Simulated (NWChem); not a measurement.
# KF (SMILES [F][K]): levels of theory compared

We compute a comparison of 6 runs (HF/STO-3G, B3LYP/6-31G*, BLYP/def2-TZVPP, PBE/def2-TZVPP, PBE0/def2-TZVPP, wB97X/def2-TZVPP) of KF. 

Program for the calculation: NWChem 7.3.0.

**What is known from experiment.**

Gaseous potassium fluoride: measured values for comparison with calculation

These values describe the free diatomic molecule KF, not the rock-salt solid, and all come from reference works.

The equilibrium bond length is 217.2 pm [3]. As an Re value, it can be set directly against the minimum of a computed potential curve.

The electric dipole moment is given as 28.68 × 10⁻³⁰ C m [3] and as 8.60 D [4]. The two are the same to the precision quoted, and they test how well a calculation describes charge transfer and polarisation of the ions.

The stretching frequency is 426.0 cm⁻¹ [3]. The source calls it a fundamental, but it is probably the harmonic constant ωe, which is the value to set against a harmonic calculation. The fundamental of this molecule lies lower than ωe by roughly 5 cm⁻¹.

For dissociation into neutral gaseous atoms, the bond energy at 298 K is 118.1 kcal/mol [1], a figure also given simply as the K–F bond energy [2]. A De of 490 kJ/mol, again to neutral atoms, lies about 4 kJ/mol lower after conversion [3]. A computed energy for separation into K⁺ and F⁻ is a different quantity.

The enthalpy of formation of the gas from the elements at 298.15 K is −77.2 kcal/mol [5]. This is an old compiled value, better suited to a consistency check than to a fine test of a thermochemical method.

Sources

[1] a printed reference work, on bond dissociation energies of gaseous molecules
[2] a printed reference work, on lone pairs, electronegativity and diatomic bond energies
[3] a printed reference work, on ionic bonding in gas-phase alkali halide molecules
[4] a printed reference work, on bond lengths and dipole moments of small molecules
[5] a printed reference work, on thermodynamic tables of gaseous halides and elements

The runs below aren't set against these values.

### 1 The system as given

KF: 2 atoms, total charge 0, spin state singlet. As SMILES, `[F][K]`. Geometry: relaxed at PBE0-D4/def2-TZVP.

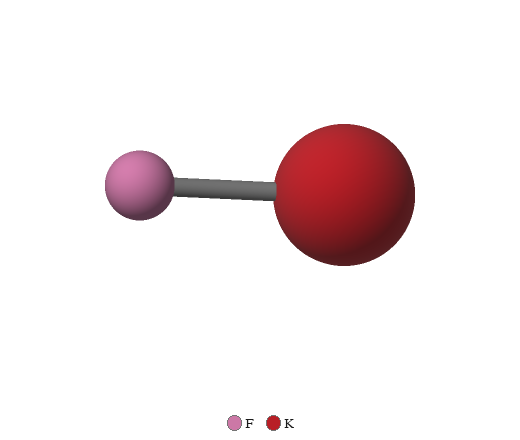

The structure, seen from a chosen angle (fluorine pink, potassium red).

### 2 Energy and gradient at HF/STO-3G (run 1)

run.py reads:

```python
from ase import Atoms
from ase.calculators.nwchem import NWChem

atoms = Atoms('FK', positions=[
    [0.946100, -0.362400, 0.470400],
    [-0.916600, 0.302200, -0.466300],
])

calc = NWChem(
    label='fk',
    theory='scf',
    memory='2200 mb',
    basis='STO-3G',
    basispar='spherical bse',
    scf={'nopen': '0', 'rhf': None, 'thresh': '1e-08', 'maxiter': '80'},
)
atoms.calc = calc

forces = atoms.get_forces()
print(f"energy = {atoms.get_potential_energy():.6f} eV")
print("forces (eV/A):")
for s, f in zip(atoms.symbols, forces):
    print(f"{s:2s} {f[0]:10.5f} {f[1]:10.5f} {f[2]:10.5f}")
print("dipole (e A):", atoms.get_dipole_moment().round(4))
```

On the command line:

```
$ export ASE_NWCHEM_COMMAND="nwchem PREFIX.nwi > PREFIX.nwo"
$ python run.py
```

The program printed:

```text
energy = -18803.952707 eV
forces (eV/A):
F     1.17026   -0.41755    0.58847
K    -1.17026    0.41755   -0.58847
dipole (e A): [-1.1041  0.3939 -0.5552]
```

The calculator wrote fk.nwi:

```
title "fk"

permanent_dir fk

scratch_dir fk

start fk

geometry units angstrom nocenter noautosym noautoz
  F  9.4610000000000005e-01 -3.6240000000000000e-01 4.7039999999999998e-01
  K  -9.1659999999999997e-01 3.0220000000000002e-01 -4.6629999999999999e-01
end

memory 2200 mb

basis spherical bse noprint
   * library STO-3G
end

scf
  nopen 0
  rhf
  thresh 1e-08
  maxiter 80
end

task scf gradient
```

fk.nwo:

```text
Northwest Computational Chemistry Package (NWChem) 7.3.0
             --------------------------------------------------------

           Job information
           ---------------

    nwchem branch   = 7.3.0
    use scalapack   = T
    input           = fk.nwi
    prefix          = fk.
    data base       = fk/fk.db
    status          = startup
    nproc           =        1

           Memory information
           ------------------

    heap     =     72089598 doubles =      550.0 Mbytes
    stack    =     72089595 doubles =      550.0 Mbytes
    global   =    144179200 doubles =     1100.0 Mbytes (distinct from heap & stack)
    total    =    288358393 doubles =     2200.0 Mbytes
    verify   = yes
    hardfail = no

[... 101 lines left out ...]
 Convergence threshold     :          1.000E-08
[... 14 lines left out ...]
       Final RHF  results
[... 3 lines left out ...]
      One-electron energy =  -1041.999439978183
[... 1 line left out ...]
 Nuclear repulsion energy =     41.351010921927
[... 26 lines left out ...]
                       ROHF Final Molecular Orbital Analysis
[... 135 lines left out ...]
                              NWChem Gradients Module
                              -----------------------

                                        fk

  wavefunction    =   RHF

                         RHF ENERGY GRADIENTS

    atom               coordinates                        gradient
                 x          y          z           x          y          z
   1 F       1.787870  -0.684837   0.888927   -0.022758   0.008120  -0.011444
   2 K      -1.732123   0.571075  -0.881179    0.022758  -0.008120   0.011444

                 ----------------------------------------
                 |  Time  |  1-e(secs)   |  2-e(secs)   |
                 ----------------------------------------
                 |  CPU   |       0.00   |       0.20   |
                 ----------------------------------------
                 |  WALL  |       0.00   |       0.20   |
                 ----------------------------------------

 Task  times  cpu:        0.7s     wall:        0.7s
 Total times  cpu:        0.8s     wall:        0.8s
```

Run time: 2.1 s. Hardware: 1 thread of Intel Xeon Platinum 8488C (Sapphire Rapids), shared host; peak memory 0.099 GiB.

### 3 Energy and forces at B3LYP/6-31G(d) (Cartesian functions) (run 2)

calc.xyz reads:

```xyz
2
FK gradient
F      0.946100    -0.362400     0.470400
K     -0.916600     0.302200    -0.466300
```

run.py reads:

```python
from ase.io import read
from ase.calculators.nwchem import NWChem

system = read('calc.xyz')

calc = NWChem(
    label='calc',
    theory='dft',
    memory='2200 mb',
    basis='6-31G*',
    dft={'xc': 'b3lyp', 'mult': '1', 'grid': 'xfine', 'convergence': 'energy 1e-08', 'iterations': '100', 'mulliken': None},
)
system.calc = calc

forces = system.get_forces()
e = system.get_potential_energy()
print(f"E = {e:.6f} eV")
print("forces (eV/A):")
for s, f in zip(system.symbols, forces):
    print(f"{s:2s} {f[0]:10.5f} {f[1]:10.5f} {f[2]:10.5f}")
print("dipole (e A):", system.get_dipole_moment().round(4))
```

On the command line:

```
$ export ASE_NWCHEM_COMMAND="nwchem PREFIX.nwi > PREFIX.nwo"
$ python run.py
```

The program printed:

```text
E = -19041.356347 eV
forces (eV/A):
F    -0.08423    0.03003   -0.04237
K     0.08423   -0.03003    0.04237
dipole (e A): [-1.3321  0.4753 -0.6699]
```

The calculator wrote calc.nwi:

```
title "calc"

permanent_dir calc

scratch_dir calc

start calc

geometry units angstrom nocenter noautosym noautoz
  F  9.4610000000000005e-01 -3.6240000000000000e-01 4.7039999999999998e-01
  K  -9.1659999999999997e-01 3.0220000000000002e-01 -4.6629999999999999e-01
end

memory 2200 mb

basis noprint
   * library 6-31G*
end

dft
  xc b3lyp
  mult 1
  grid xfine
  convergence energy 1e-08
  iterations 100
  mulliken
end

task dft gradient
```

calc.nwo:

```text
Northwest Computational Chemistry Package (NWChem) 7.3.0
             --------------------------------------------------------

           Job information
           ---------------

    nwchem branch   = 7.3.0
    use scalapack   = T
    input           = calc.nwi
    prefix          = calc.
    data base       = calc/calc.db
    status          = startup
    nproc           =        1

           Memory information
           ------------------

    heap     =     72089596 doubles =      550.0 Mbytes
    stack    =     72089601 doubles =      550.0 Mbytes
    global   =    144179200 doubles =     1100.0 Mbytes (distinct from heap & stack)
    total    =    288358397 doubles =     2200.0 Mbytes
    verify   = yes
    hardfail = no

[... 72 lines left out ...]
  convergence criterion.
[... 39 lines left out ...]
          Spatial weights used:  Erf1
[... 86 lines left out ...]
         Total DFT energy =     -699.756944766110
[... 3 lines left out ...]
 Nuclear repulsion energy =       41.351010921927
[... 339 lines left out ...]
          Convergence on gradient requested:  5.00D-04
[... 26 lines left out ...]
          total energy or number of iterations.
[... 18 lines left out ...]
                            NWChem DFT Gradient Module
                            --------------------------

                                       calc

  charge          =   0.00
  wavefunction    = closed shell

                         DFT ENERGY GRADIENTS

    atom               coordinates                        gradient
                 x          y          z           x          y          z
   1 F       1.787870  -0.684837   0.888927    0.001638  -0.000584   0.000824
   2 K      -1.732123   0.571075  -0.881179   -0.001638   0.000584  -0.000824

                 ----------------------------------------
                 |  Time  |  1-e(secs)   |  2-e(secs)   |
                 ----------------------------------------
                 |  CPU   |       0.00   |       1.64   |
                 ----------------------------------------
                 |  WALL  |       0.00   |       1.64   |
                 ----------------------------------------

 Task  times  cpu:        7.1s     wall:        7.1s
 Total times  cpu:        7.1s     wall:        7.1s
```

Wall time 8.7 s (1 thread of Intel Xeon Platinum 8488C (Sapphire Rapids), shared host); peak memory 0.11 GiB.

Runs 3 to 5 aren't shown in full; the table further down has their settings and results.

### 4 Energy and forces at wB97X/def2-TZVPP (run 6)

mymol.nw reads:

```
start mymol
title "FK"
memory 2200 mb
geometry noautosym nocenter noautoz
   F        0.946100      -0.362400       0.470400
   K       -0.916600       0.302200      -0.466300
end
basis spherical bse
   * library def2-TZVPP
end
dft
   xc wb97x
   grid xfine
   convergence energy 1e-08
   maxiter 100
   mulliken
   noprint "final vectors analysis"
end
task dft gradient
```

On the command line:

```
$ nwchem mymol.nw > mymol.out
```

The program printed:

```text
[...]
          Wavefunction type:  closed shell.
          No. of atoms     :     2
          No. of electrons :    28
[...]
          Charge           :     0
          Spin multiplicity:     1
[...]
          AO basis - number of functions:    64
[...]
              XC Information
              --------------
                       wb97x  Method XC Functional
                     Hartree-Fock (Exact) Exchange  1.000
                         wb97x Exchange Functional  1.000
                      wb97x Correlation Functional  1.000
[...]
 d= 0,ls=0.0,diis     1   -699.7278846575 -7.41D+02  1.52D-02  1.06D+00     1.8
[...]
 d= 0,ls=0.0,diis     8   -699.8404247353 -8.32D-09  1.07D-06  8.77D-09    14.2
         Total DFT energy =     -699.840424735257
      One electron energy =    -1048.974092249217
           Coulomb energy =      351.822461052377
    Exchange-Corr. energy =      -44.039804460344
 Nuclear repulsion energy =       41.351010921927
[...]
      Total Density - Mulliken Population Analysis
     ---------------------------------------------
    Atom       Charge   Shell Charges
 -----------   ------   -------------------------------------------------------
    1 F    9     9.77   0.77  1.20  0.62  0.91  0.48  2.28  2.05  1.45  0.00  0.00  0.00
    2 K   19    18.23   2.00  2.00  1.18  0.81  0.04 -0.01  5.98  4.62  1.38  0.06  0.02  0.08  0.06
[...]
  wavefunction    = closed shell
[...]
                         DFT ENERGY GRADIENTS
    atom               coordinates                        gradient
                 x          y          z           x          y          z
   1 F       1.787870  -0.684837   0.888927   -0.002242   0.000800  -0.001128
   2 K      -1.732123   0.571075  -0.881179    0.002242  -0.000800   0.001128
[...]
```

It took 20 s on 1 thread of Intel Xeon Platinum 8488C (Sapphire Rapids), shared host; peak memory 0.12 GiB.

### 5 All runs side by side

```
run                               level  Cartesian functions  iteration cap  energy (Eh)  dipole moment (D)  HOMO energy (eV)  LUMO energy (eV)  wall time
  1                           HF/STO-3G                   no             80  -691.032522               6.23             -4.09              4.97      2.1 s
  2  B3LYP/6-31G* (Cartesian functions)                  yes            100  -699.756945               7.52             -4.96             -1.43      8.7 s
  3                     BLYP/def2-TZVPP                   no            100  -699.852472               8.17             -4.53             -1.63       12 s
  4                      PBE/def2-TZVPP                   no            100  -699.545896               8.19             -4.56             -1.57       18 s
  5                     PBE0/def2-TZVPP                   no            100  -699.589483               8.54             -6.29             -1.05       12 s
  6                    wB97X/def2-TZVPP                   no            100  -699.840425               8.71                 –                 –       20 s
```

### 6 Summary of results

```
                       quantity          value
            run 6: total energy  -699.84042 Eh
           run 6: dipole moment         8.71 D
run 6: largest force on an atom     0.135 eV/Å
```

**Reading.** The dipole moment (its size) runs from 6.23 D (HF/STO-3G) to 8.71 D (wB97X/def2-TZVPP). The two ends differ in method and basis. Over runs 1, 2, 3, 4, 5 the HOMO–LUMO gap runs from 2.89 eV (BLYP/def2-TZVPP) to 9.06 eV (HF/STO-3G). Totals of different functionals can't be ranked against each other. In run 1 the basis is minimal, so the values are rough. All runs together took 72 s, the longest 20 s.
